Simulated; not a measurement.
**One shape, several levels: CS (carbon monosulfide)**

Wanted: a comparison of 6 runs (BHLYP/STO-3G, UB3LYP/STO-3G, UPBE/STO-3G, revPBE/STO-3G, wB97M-V/STO-3G, CCSD/STO-3G) of CS (carbon monosulfide). 

The results are computed with an electronic-structure code.

52 further runs of the same task are left out: 14 that didn't finish, 38 set aside as unsound or not needed.

**Experimental background.**

Carbon monosulfide is a diatomic molecule, described here in the gas phase. The values are compiled ones from reference works.

The equilibrium distance between carbon and sulfur is given as 1.53 Å [5], and a second compilation puts the bond length at 1.5349 Å [7], which rounds to the same figure. The rotational constant of the vibrational ground state, B₀, is 0.817085 cm⁻¹ [9]. Zero-point vibration makes B₀ smaller, by roughly 0.4 %, than the constant Bₑ that follows from a calculated equilibrium bond length.

The electric dipole moment is listed as 1.958 D [4] and as 1.98 D [5], a difference of about 0.02 D.

For the first ionisation energy, one compilation gives 11.33 ± 0.01 eV [1] and another 11.71 eV [2]. The higher figure is an old one and lies well above the usual value of about 11.3 eV, so the lower is to be preferred. Electron spectroscopy gives a vertical ionisation energy of 11.4 eV for the outermost valence shell [3]; this refers to ionisation at the geometry of the neutral molecule, and is to be compared with a calculation in which the ion is not allowed to relax. The electron affinity is small, at 0.21 eV [6] or 0.20 eV [2].

The energy needed to break the molecule into its atoms is listed as 173.6 ± 3.5 kcal/mol [7], an old value; more recent work places it slightly lower. The proton affinity, which measures the energy released when the gaseous molecule takes up a proton, is 791.5 kJ/mol [8].

Sources

[1] a printed reference work, on ionization potentials of gas-phase molecules
[2] a printed reference work, on absolute electronegativity and hardness of atoms and ligands
[3] a printed reference work, on molecular photoionization in astrophysics and aeronomy
[4] a printed reference work, on electric dipole moments of small molecules
[5] a printed reference work, on bond lengths and dipole moments of small molecules
[6] a printed reference work, on molecular dipole moments, polarizabilities and electron affinities
[7] a printed reference work, on bond lengths and energies of heteronuclear diatomics
[8] a printed reference work, on gas-phase proton affinities of small molecules
[9] a printed reference work, on infrared, rotational and Raman spectroscopy of small molecules

This is context; the session makes no direct comparison.

### 1 The molecule

CS has 2 atoms, charge 0, and is taken as a singlet. SMILES: `[C-]#[S+]`. The S2–C1 distance was set to 2.302 Å, away from the relaxed value.

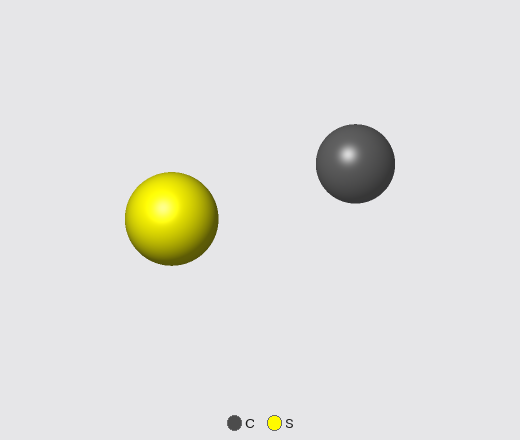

The structure, seen from a chosen angle (carbon dark grey, sulfur yellow).

### 2 The energy at BHLYP/STO-3G (run 1)

in.yaml reads:

```yaml
crystal:
  periodic: [false, false, false]
  atoms:
    - {symbol: C, position_ang: [0.000000, 0.000000, -0.767459]}
    - {symbol: S, position_ang: [0.000000, 0.000000, 1.534941]}
basis:
  gaussian:
    orbitals: STO-3G
magnetization:
  spin_polarized: false
hamiltonian:
  xc: {name: BHLYP}
accuracy: high
```

Run with:

```sh
dft run in.yaml --threads 1 --pin off --max-ram 2610MiB --events-out events.jsonl --progress --plain --runs-dir runs
```

What it wrote:

```text
Warning: RAYON_NUM_THREADS=1 ignored (pool sized by the plan → 1); use --threads N
Functional definition: BHLYP
  name "BHLYP"
  parameter a = 0.5
  exchange = (1 - a)*b88_x + a*exact_x
  correlation = lyp_c
218 factors; integrals over basis functions are off by at most 1.7e-8 eV
mean field evaluation 1: about -11717.5397 eV, gradient 4.4e1 eV
mean field evaluation 2: about -11595.2700 eV, gradient 8.8e1 eV
mean field evaluation 4: about -11706.1671 eV, gradient 4.6e1 eV
mean field evaluation 8: about -11729.0568 eV, gradient 1.7e-1 eV
mean field evaluation 16: about -11728.1761 eV, gradient 5.4e0 eV
mean field -11729.05715293 eV, -431.0349001298 hartree, gradient 2.4e-8 eV, S^2 0.000000; 1 other end points of the search recorded, 0 dependent functions left out
reference -11729.05716655 eV, -431.0349006303 hartree; 11, 11 occupied and 3, 3 virtual orbitals, 218 factors
Total energy: -11729.05716655 eV, -431.0349006303 hartree
```

It took 0.32 s on 1 thread of Intel Xeon 6975P-C (Granite Rapids), shared host.

### 3 The energy at UB3LYP/STO-3G (run 2)

molecule.yaml reads:

```yaml
crystal:
  periodic: [false, false, false]
  atoms:
    - symbol: C
      position_ang: [0.000000, 0.000000, -0.767459]
    - symbol: S
      position_ang: [0.000000, 0.000000, 1.534941]
basis:
  gaussian:
    orbitals: STO-3G
total_charge: 0
magnetization:
  spin_polarized: true
  initial_magnetization: 0
hamiltonian:
  xc: {name: B3LYP}
accuracy: high
```

Run with:

```sh
dft run molecule.yaml --threads 1 --pin off --max-ram 2610MiB --events-out events.jsonl --progress --plain --runs-dir runs
```

What it wrote (excerpt; [...] marks lines left out):

```text
Warning: RAYON_NUM_THREADS=1 ignored (pool sized by the plan → 1); use --threads N
Functional definition: B3LYP
  name "B3LYP"
[...]
218 factors; integrals over basis functions are off by at most 1.7e-8 eV
[...]
mean field -11731.56364374 eV, -431.1270119678 hartree, gradient 2.9e-8 eV, S^2 1.221987; 11 other end points of the search recorded, 0 dependent functions left out
reference -11731.56366284 eV, -431.1270126701 hartree; 11, 11 occupied and 3, 3 virtual orbitals, 218 factors
Total energy: -11731.56366284 eV, -431.1270126701 hartree
```

It took 2.7 s on 1 thread of Intel Xeon 6975P-C (Granite Rapids), shared host; peak memory 0.11 GiB.

Runs 3 to 4 aren't shown in full; the table further down has their settings and results.

### 4 The energy at wB97M-V/STO-3G (run 5)

run.yaml reads:

```yaml
crystal:
  periodic: [false, false, false]
  atoms:
    - {symbol: C, position_ang: [0.000000, 0.000000, -0.767459]}
    - {symbol: S, position_ang: [0.000000, 0.000000, 1.534941]}
basis:
  gaussian:
    orbitals: STO-3G
accuracy: high
hamiltonian:
  xc: {name: wB97M-V}
```

Run with:

```sh
dft run run.yaml --threads 1 --pin off --max-ram 2610MiB --events-out events.jsonl --progress --plain --runs-dir runs
```

What it wrote (excerpt; [...] marks lines left out):

```text
Warning: RAYON_NUM_THREADS=1 ignored (pool sized by the plan → 1); use --threads N
Functional definition: wB97M-V
  name "wB97M-V"
[...]
  gx(w, u) = 1 - cx + cx01*u + cx10*w
  gss(w, u) = css00 + css04*u^4 + css10*w + css20*w^2 + css43*w^4*u^3
  gos(w, u) = cos00 + cos10*w + (cos20 + cos21*u)*w^2 + (cos60 + cos61*u)*w^6
[...]
      + integral(e_c_pw_mod_opposite_spin*gos(b97_w_opposite, b97_u_opposite)) + vv10(b, c)
218 factors; integrals over basis functions are off by at most 1.7e-8 eV
99 factors; integrals over basis functions are off by at most 9.0e-10 eV
[...]
mean field -11730.88028991 eV, -431.1018991779 hartree, gradient 6.8e-9 eV, S^2 0.000000; 1 other end points of the search recorded, 0 dependent functions left out
reference -11730.88029141 eV, -431.1018992330 hartree; 11, 11 occupied and 3, 3 virtual orbitals, 218 factors
Total energy: -11730.88029141 eV, -431.1018992330 hartree
```

Run time: 3.6 s. Hardware: 1 thread of Intel Xeon 6975P-C (Granite Rapids), shared host; peak memory 0.19 GiB.

### 5 The energy at CCSD/STO-3G (run 6)

molecule.yaml reads:

```yaml
crystal:
  periodic: [false, false, false]
  atoms:
    - {symbol: C, position_ang: [0.000000, 0.000000, -0.767459]}
    - {symbol: S, position_ang: [0.000000, 0.000000, 1.534941]}
basis:
  gaussian: {orbitals: STO-3G}
correlation: {method: ccsd, frozen_orbitals: {C: 1, S: 5}}
accuracy: high
scf: {omitted_lower_state_checks: [cluster_reference, increment]}
```

Run with:

```sh
dft run molecule.yaml --threads 1 --pin off --max-ram 2610MiB --events-out events.jsonl --progress --plain --runs-dir runs
```

What it wrote:

```text
Warning: RAYON_NUM_THREADS=1 ignored (pool sized by the plan → 1); use --threads N
[... 16 lines left out ...]
6 core orbitals not correlated: weight in the atoms' cores, before any rotation towards them, 1.000 or more for the frozen orbitals, at most 0.000 for the correlated occupied ones
[... 48 lines left out ...]
Total energy: -11711.50010590 eV, -430.3896905518 hartree
Checks for a lower state left out: cluster_reference, increment
```

It took 0.2 s on 1 thread of Intel Xeon 6975P-C (Granite Rapids), shared host.

### 6 Overview of the runs

| run | level | frozen core orbitals | energy (Eh) | wall time |
| --- | --- | --- | --- | --- |
| 1 | BHLYP/STO-3G | – | -431.034901 | 0.32 s |
| 2 | UB3LYP/STO-3G | – | -431.127013 | 2.7 s |
| 3 | UPBE/STO-3G | – | -430.908617 | 2 s |
| 4 | revPBE/STO-3G | – | -431.055519 | 0.28 s |
| 5 | wB97M-V/STO-3G | – | -431.101899 | 3.6 s |
| 6 | CCSD/STO-3G | 6 | -430.389691 | 0.2 s |

### 7 What came out

| quantity | value |
| --- | --- |
| run 6: total energy | -430.38969 Eh |
| run 6: correlation energy (6 core orbitals frozen) | -187.0 mEh |
| run 6: T1 diagnostic | 0.307 |

Totals of different functionals can't be ranked against each other. In run 6 the T1 diagnostic is large, so a single reference may not serve. In run 6 the log says that unrestricted orbitals would lower the reference, so the values rest on an unstable closed-shell determinant (other closed-shell runs at this shape may share the fault). In runs 1, 2, 3, 4, 5, 6 the basis is minimal, so the values are rough. Spin contamination of the reference: run 2 ⟨S²⟩ = 1.22, run 3 ⟨S²⟩ = 0.92. Where it is this large, the reference is a mixture of spin states, and values that rest on it are in doubt. All runs together took 9.2 s, the longest 3.6 s.
